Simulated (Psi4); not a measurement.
# UCCSD(T)/cc-pVDZ (density fitting with cc-pvdz-jkfit, sweep point 2) run of SiH (SMILES [SiH])

Aim: the vertical doublet–quartet gap of SiH at UCCSD(T)/cc-pVDZ (density fitting with cc-pvdz-jkfit, sweep point 2), from 2 runs. 

Program for the calculation: Psi4 1.11.

2 further runs of the same task are left out: 2 set aside as unsound or not needed.

**What is known from experiment.**

Silylidyne, SiH: measured properties of the free radical

All values refer to the gas-phase diatomic molecule and, apart from the plasma measurement, describe its ground state. All are taken from reference works.

Electronic spectroscopy gives the rotational constant of the X ²Π state, B_e = 7.500 cm⁻¹ [5]. For ²⁸SiH this constant corresponds to the compiled bond lengths, which are 1.520 Å [2] and 1.521 Å [3].

For the vibration, molecular spectroscopy gives a harmonic wavenumber ω_e of 2045 cm⁻¹ for ²⁸SiH [4], while another compilation has 2041.8 cm⁻¹ [2]. Both are harmonic constants, so they compare directly with a calculated harmonic frequency and not with an anharmonic fundamental.

Laser-induced fluorescence detects the radical in silane or disilane plasmas, where it is excited from X ²Π to A ²Δ at 413 nm [6]. This corresponds to a photon energy of about 3.0 eV.

The compiled dissociation energy D₀ is 3.06 eV [4]. It is counted from the lowest vibrational level, so a well depth calculated without zero-point energy should be larger by roughly 0.13 eV, which far exceeds the last digit quoted.

Compiled thermochemical data give an enthalpy of formation from the elements of 376.6 ± 8.4 kJ/mol at 298 K [1]. That uncertainty, nearly 0.1 eV, limits how closely the value can test a calculated energy.

Sources

[1] a printed reference work, on enthalpies of formation of free radicals
[2] a printed reference work, on ab initio calculations of small molecule properties
[3] a printed reference work, on bond force constants and lengths of diatomic molecules
[4] a printed reference work, on spectroscopic constants of diatomic molecules
[5] a printed reference work, on spectroscopic constants of diatomic molecules
[6] a printed reference work, on laser-induced fluorescence detection of plasma species

The runs below aren't set against these values.

### 1 The system as given

SiH has 2 atoms, charge 0, and is taken as a doublet. As SMILES, `[SiH]`. The coordinates come from a GFN2-xTB relaxation.

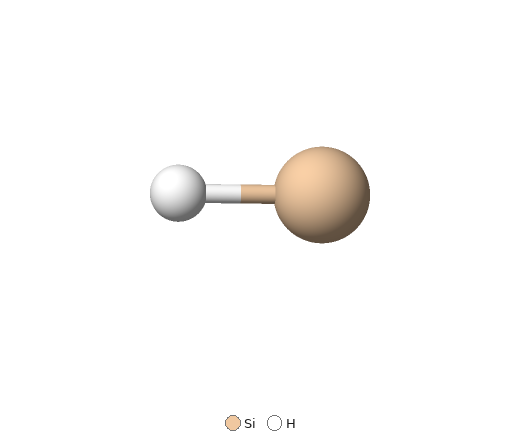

The structure, seen from a chosen angle (silicon light orange, hydrogen white).

### 2 A single-point energy at UCCSD(T)/cc-pVDZ (density fitting with cc-pvdz-jkfit, sweep point 2)

Input file job.py:

```python
import psi4

psi4.set_memory('1600 MB')
psi4.set_num_threads(1)
psi4.set_output_file('psi4.out', False)

geom = psi4.geometry("""
0 2
Si     0.00000000     0.00000000     0.00000000
H      0.00000000     0.00000000     2.86588305
units au
symmetry c1
""")

psi4.set_options({
    'basis': 'cc-pVDZ',
    'reference': 'uhf',
    'puream': True,
    'scf_type': 'df',
    'num_frozen_docc': 5,
    'df_basis_scf': 'cc-pvdz-jkfit',
    'maxiter': 150,
})

result, w = psi4.energy('ccsd(t)', molecule=geom, return_wfn=True)
print('E =', round(result, 9))
```

Command:

```
$ python job.py
```

psi4.out:

```text
[...]
  Running in c1 symmetry.
[...]
  Nuclear repulsion =    4.885056283088733
[...]
  Multiplicity = 2
[...]
  Nalpha       = 8
  Nbeta        = 7
[...]
    Number of basis functions: 23
[...]
   @DF-UHF iter   1:  -289.42158523936973   -5.92744e-01   3.21205e-03 ADIIS/DIIS
[...]
   @DF-UHF iter  11:  -289.42916395881383   -3.12639e-12   8.77571e-09 DIIS
[...]
   @S^2 Observed:                7.660762598E-01
[...]
    Orbital Energies [Eh]
    ---------------------
    Alpha Occupied:
       1A    -68.808631     2A     -6.153869     3A     -4.262989
       4A     -4.254458     5A     -4.251822     6A     -0.658079
       7A     -0.386078     8A     -0.294458
    Alpha Virtual:
       9A      0.004420    10A      0.175156    11A      0.365564
      12A      0.445874    13A      0.448604    14A      0.480701
      15A      0.509789    16A      0.518635    17A      0.520240
      18A      0.533744    19A      0.631513    20A      0.991894
      21A      1.677170    22A      1.679910    23A      2.153548
[...]
  @DF-UHF Final Energy:  -289.42916395881383
   => Energetics <=
    Nuclear Repulsion Energy =              4.8850562830887325
    One-Electron Energy =                -410.9004383217268241
    Two-Electron Energy =                 116.5862180798242917
    Total Energy =                       -289.4291639588138310
  UHF NO Occupations:
  HONO-2 :    6  A 1.9999168
  HONO-1 :    7  A 1.9920138
[...]
 Multipole Moments:
 ------------------------------------------------------------------------------------
     Multipole            Electronic (a.u.)      Nuclear  (a.u.)        Total (a.u.)
 ------------------------------------------------------------------------------------
 L = 1.  Multiply by 2.5417464519 to convert [e a0] to [Debye]
 Dipole X            :         -0.0000000            0.0000000           -0.0000000
 Dipole Y            :         -0.0000000            0.0000000           -0.0000000
 Dipole Z            :         -1.2578111            1.3711443            0.1133332
 Magnitude           :                                                    0.1133332
[...]
      * MP2 total energy                      = -289.493981101157146
[...]
      * CCSD total energy                     = -289.518331941076553
[...]
      * CCSD(T) total energy                     = -289.519988568707049
```

The script printed:

```text
E = -289.519988569
```

It took 5.1 s on 1 thread of Intel Xeon Platinum 8488C (Sapphire Rapids), shared host; peak memory 0.27 GiB.

### 3 The quartet, same level

Input file hsi.py:

```python
import psi4

psi4.set_memory(1600000000)
psi4.set_num_threads(1)
psi4.core.set_output_file('output.dat', False)

mol = psi4.geometry("""
0 4
Si     0.00000000     0.00000000     0.00000000
H      0.00000000     0.00000000     2.86588305
units bohr
symmetry c1
""")

options = {'basis': 'cc-pVDZ', 'reference': 'uhf', 'puream': True, 'scf_type': 'df', 'num_frozen_docc': 5, 'df_basis_scf': 'cc-pvdz-jkfit', 'maxiter': 150}
psi4.set_options(options)

energy_value = psi4.energy('ccsd(t)', molecule=mol)
print(f'ccsd(t) energy: {energy_value:.10f} Eh')
for k, v in sorted(psi4.core.scalar_variables().items()):
    print(f'{k:45s} {v:18.10f}')
```

Command:

```
$ python hsi.py
```

output.dat:

```text
[...]
  Running in c1 symmetry.
[...]
  Nuclear repulsion =    4.885056283088733
[...]
  Multiplicity = 4
[...]
  Nalpha       = 9
  Nbeta        = 6
[...]
    Number of basis functions: 23
[...]
   @DF-UHF iter   1:  -289.38130597861129   -5.52465e-01   3.70621e-03 DIIS/ADIIS
[...]
   @DF-UHF iter  11:  -289.39393443980322   -2.50111e-12   9.89714e-09 DIIS
[...]
   @S^2 Observed:                3.752503812E+00
[...]
    Orbital Energies [Eh]
    ---------------------
    Alpha Occupied:
       1A    -68.813665     2A     -6.164654     3A     -4.273279
       4A     -4.273279     5A     -4.266725     6A     -0.723028
       7A     -0.470181     8A     -0.319748     9A     -0.319748
    Alpha Virtual:
      10A      0.135017    11A      0.351593    12A      0.404294
      13A      0.429396    14A      0.429396    15A      0.475994
      16A      0.475994    17A      0.478036    18A      0.478036
      19A      0.589458    20A      0.945059    21A      1.633504
      22A      1.633504    23A      2.112208
[...]
  @DF-UHF Final Energy:  -289.39393443980322
   => Energetics <=
    Nuclear Repulsion Energy =              4.8850562830887325
    One-Electron Energy =                -410.7228773678004927
    Two-Electron Energy =                 116.4438866449085310
    Total Energy =                       -289.3939344398032745
  UHF NO Occupations:
  HONO-2 :    7  A 1.0000000
  HONO-1 :    8  A 1.0000000
[...]
 Multipole Moments:
 ------------------------------------------------------------------------------------
     Multipole            Electronic (a.u.)      Nuclear  (a.u.)        Total (a.u.)
 ------------------------------------------------------------------------------------
 L = 1.  Multiply by 2.5417464519 to convert [e a0] to [Debye]
 Dipole X            :         -0.0000000            0.0000000           -0.0000000
 Dipole Y            :         -0.0000000            0.0000000           -0.0000000
 Dipole Z            :         -1.5023949            1.3711443           -0.1312505
 Magnitude           :                                                    0.1312505
[...]
      * MP2 total energy                      = -289.443813444370846
[...]
      * CCSD total energy                     = -289.461352657532359
[...]
      * CCSD(T) total energy                     = -289.462936634707091
```

Wall time 5.1 s (1 thread of Intel Xeon Platinum 8488C (Sapphire Rapids), shared host); peak memory 0.26 GiB.

### 4 What came out

Level: UCCSD(T)/cc-pVDZ (density fitting with cc-pvdz-jkfit, sweep point 2), 5 core orbitals frozen.

| quantity | value |
| --- | --- |
| doublet: total energy | -289.51999 Eh |
| doublet: HOMO energy (Hartree–Fock orbitals) (highest over α and β) | -8.01 eV |
| doublet: LUMO energy (Hartree–Fock orbitals) (lowest over α and β) | 0.12 eV |
| doublet: correlation energy (5 core orbitals frozen) | -90.8 mEh |
| doublet: (T) correction | -1.66 mEh |
| doublet: ⟨S²⟩ of the reference determinant | 0.766 |
| doublet: T1 diagnostic | 0.023 |
| quartet: total energy | -289.46294 Eh |
| quartet: HOMO energy (Hartree–Fock orbitals) (highest over α and β) | -8.70 eV |
| quartet: LUMO energy (Hartree–Fock orbitals) (lowest over α and β) | -0.40 eV |
| quartet: correlation energy (5 core orbitals frozen) | -69.0 mEh |
| quartet: (T) correction | -1.58 mEh |
| quartet: ⟨S²⟩ of the reference determinant | 3.753 |
| quartet: T1 diagnostic | 0.040 |
| vertical energy of the quartet above the doublet | 1.552 eV |

At this shape the quartet lies 1.55 eV (36 kcal/mol) above the doublet. The triples (doublet) make up 1.8 % of the correlation energy. The triples (quartet) make up 2.3 % of the correlation energy.
